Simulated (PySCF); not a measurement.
# PF3 (SMILES FP(F)F) at PBE0/STO-6G

What is the energy change on altering one bond length of PF3 at PBE0/STO-6G? Input form: a Python script.

The calculation is run with PySCF 2.14.0.

32 further runs of the same task are left out: 15 that didn't finish, 17 set aside as unsound or not needed.

**Experimental background.**

These values describe the free PF₃ molecule in the gas phase, a pyramidal symmetric top, and all come from reference works. The rotational constant for the axes perpendicular to the symmetry axis (A = B) is 7819.9 MHz, compiled from rotational spectroscopy [5]. Another compilation gives 0.260847 cm⁻¹ [4], which on conversion agrees to about 0.1 MHz.

All four fundamentals appear in two compilations each. The symmetric stretch ν₁ (A₁) is put at 893.2 cm⁻¹ [2] and 892 cm⁻¹ [3], and the symmetric bend ν₂ (A₁) at 486.5 cm⁻¹ [2] and 487 cm⁻¹ [3]. The degenerate stretch ν₃ (E) is put at 858.4 cm⁻¹ [2] and 860 cm⁻¹ [1], and the degenerate bend ν₄ (E) at 345.6 cm⁻¹ [2] and 344 cm⁻¹ [1]. Within each pair the difference is below 2 cm⁻¹. Because these are observed fundamentals, harmonic wavenumbers calculated for the static molecule should lie higher, by roughly 10 cm⁻¹ for the stretches.

The dipole moment is given as 1.03 D [9] and 1.0 D [7]. For the geometry, one work gives a P–F length of 157 pm and an F–P–F angle of 97.7° [6]. Another gives a length of 1.56 Å, from gas electron diffraction or microwave work [8].

The first ionisation energy is 12.30 eV [13]. This matches the vertical energy usually reported for PF₃; the adiabatic energy is lower. The electron affinity is given as −1 eV [13], the negative sign meaning that the anion lies above the neutral molecule and a free electron.

The enthalpy of formation is less settled. The standard value for the gas is given as −958.4 kJ/mol [10], whereas other compilations have about −919 kJ/mol. A value of −944.8 kJ/mol, derived from the reaction of CaF₂ with PCl₃ [12], is 13.6 kJ/mol less negative than the first. An older value for the ideal gas, formed from the elements at 0 K, is −224.0 ± 0.9 kcal/mol [11]. Any comparison must use the same reference form of phosphorus, since red phosphorus lies below white by roughly 18 kJ/mol per mole of atoms.

Three geometric values are doubtful. A P–F length of 1.54 Å [7] is an old value and is short against the usual 1.57 Å. The accompanying F–P–F angle of 104° [7] is also old and is clearly too wide, the usual angle being about 97.8°. An angle of 96.9°, from gas electron diffraction or microwave work [8], is much closer but still slightly low, and later gas-phase work favours the larger angle.

Sources

[1] a printed reference work, on vibrational frequencies and rotational constants of small molecules
[2] a printed reference work, on vibrational frequencies of pyramidal inorganic molecules and ions
[3] a printed reference work, on rotational constants, vibrational frequencies and rotation barriers of molecules
[4] a printed reference work, on rotational constants and geometries of four-atomic molecules
[5] a printed reference work, on rotational energy levels of symmetric rotor molecules
[6] a printed reference work, on bonding and geometry of period 3 fluorides
[7] a printed reference work, on dipole moments and bond data of small molecules
[8] a printed reference work, on shapes of AB3 molecules and bond angles
[9] a printed reference work, on dielectric and dipole properties of inorganic substances
[10] a printed reference work, on standard thermodynamic properties of inorganic substances
[11] a printed reference work, on enthalpies of formation of small gas molecules
[12] a printed reference work, on thermochemistry and electrode potentials of phosphorus compounds
[13] a printed reference work, on absolute electronegativity and hardness of atoms and ligands

The runs below aren't set against these values.

**1. Starting point**

The species is PF3 (4 atoms), meant as a singlet with charge 0. As SMILES, `FP(F)F`. The shape is that of a GFN2-xTB optimisation.

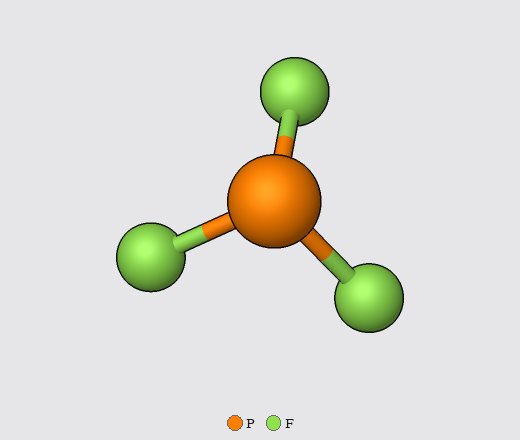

The structure, seen from a chosen angle (phosphorus orange, fluorine green).

**2. The energy at PBE0/STO-6G**

The input, input.py:

```python
from pyscf import gto, dft

mol = gto.M(
    atom='''
P   -0.004630   0.005090   0.642290
F    1.349610  -0.029560  -0.203150
F   -0.648490   1.180250  -0.228190
F   -0.696500  -1.155780  -0.210950
''',
    basis='sto-6g',
    max_memory=1860,
    verbose=3,
)

ks = dft.RKS(mol, xc='pbe0')
ks.conv_tol = 1e-10
ks.grids.level = 5
ks.kernel()
if not ks.converged:
    ks = ks.newton().run(ks.mo_coeff, ks.mo_occ)

energy = ks.e_tot
print('E(%s) = %.9f' % ('PBE0', energy))
```

On the command line:

```
$ OMP_NUM_THREADS=1 python input.py
```

Log:

```text
converged SCF energy = -637.724235330379
E(PBE0) = -637.724235330
```

Wall time 3.6 s (1 thread of Arm Neoverse V2, shared host); peak memory 0.22 GiB.

**3. The distorted shape**

The input, start.xyz:

```xyz
4
F3P
P      0.825617     1.398138     1.666181
F      2.179857     1.363488     0.820741
F      0.181757     2.573298     0.795701
F     -0.696500    -1.155780    -0.210950
```

The input, job.py:

```python
from pyscf import gto, dft

mol = gto.M(
    atom='start.xyz',
    max_memory=1860,
    verbose=3,
    basis='sto-6g',
)

mf = dft.UKS(mol)
mf.xc = 'pbe0'
mf.conv_tol = 1e-10
mf.grids.level = 5
mf.kernel()
if not mf.converged:
    mf = mf.newton().run(mf.mo_coeff, mf.mo_occ)
for _ in range(3):
    mo, _, stable, _ = mf.stability(return_status=True)
    if stable:
        break
    mf.kernel(mf.make_rdm1(mo, mf.mo_occ))

e_tot = mf.e_tot
print('Final energy', e_tot)
```

On the command line:

```
$ OMP_NUM_THREADS=1 python job.py
```

Log:

```text
WARN: HOMO 0.110939883862 >= LUMO 0.111030059493761

SCF not converged.
SCF energy = -637.144157929534 after 50 cycles  <S^2> = 0.0026866796  2S+1 = 1.005359
converged SCF energy = -637.582938796934  <S^2> = 0.9873679  2S+1 = 2.2247408
<class 'pyscf.soscf.newton_ah.SecondOrderUKS'> wavefunction is stable in the internal stability analysis
Final energy -637.5829387969342
```

Run time: 51 s. Hardware: 1 thread of Arm Neoverse V2, shared host; peak memory 0.4 GiB.

**4. Outcome**

At PBE0/STO-6G:

```
                                                         quantity          value
                                        first shape: total energy  -637.72424 Eh
                                       first shape: dipole moment         1.14 D
                                         first shape: HOMO energy       -4.43 eV
                                         first shape: LUMO energy        5.94 eV
                                       first shape: HOMO–LUMO gap       10.38 eV
                                    distorted shape: total energy  -637.58294 Eh
                                   distorted shape: dipole moment         0.62 D
                                     distorted shape: HOMO energy       -2.03 eV
                                     distorted shape: LUMO energy        0.39 eV
                                   distorted shape: HOMO–LUMO gap        2.42 eV
                                            distorted shape: ⟨S²⟩          0.987
energy change with the P1–F4 bond stretched from 1.598 to 3.516 Å       3.845 eV
```

In words: With the P1–F4 bond stretched from 1.598 to 3.516 Å the energy rises by 3.84 eV (89 kcal/mol). The first shape isn't relaxed at this level, so the change isn't measured from a minimum. The minimal basis adds a large error of its own. Mulliken charges (first shape) run from -0.25 on F2 to +0.75 on P1. ⟨S²⟩ (distorted shape) is 0.99 where a pure singlet has 0.00: the reference is spin-contaminated. Mulliken charges (distorted shape) run from -0.22 on F2 to +0.45 on P1.
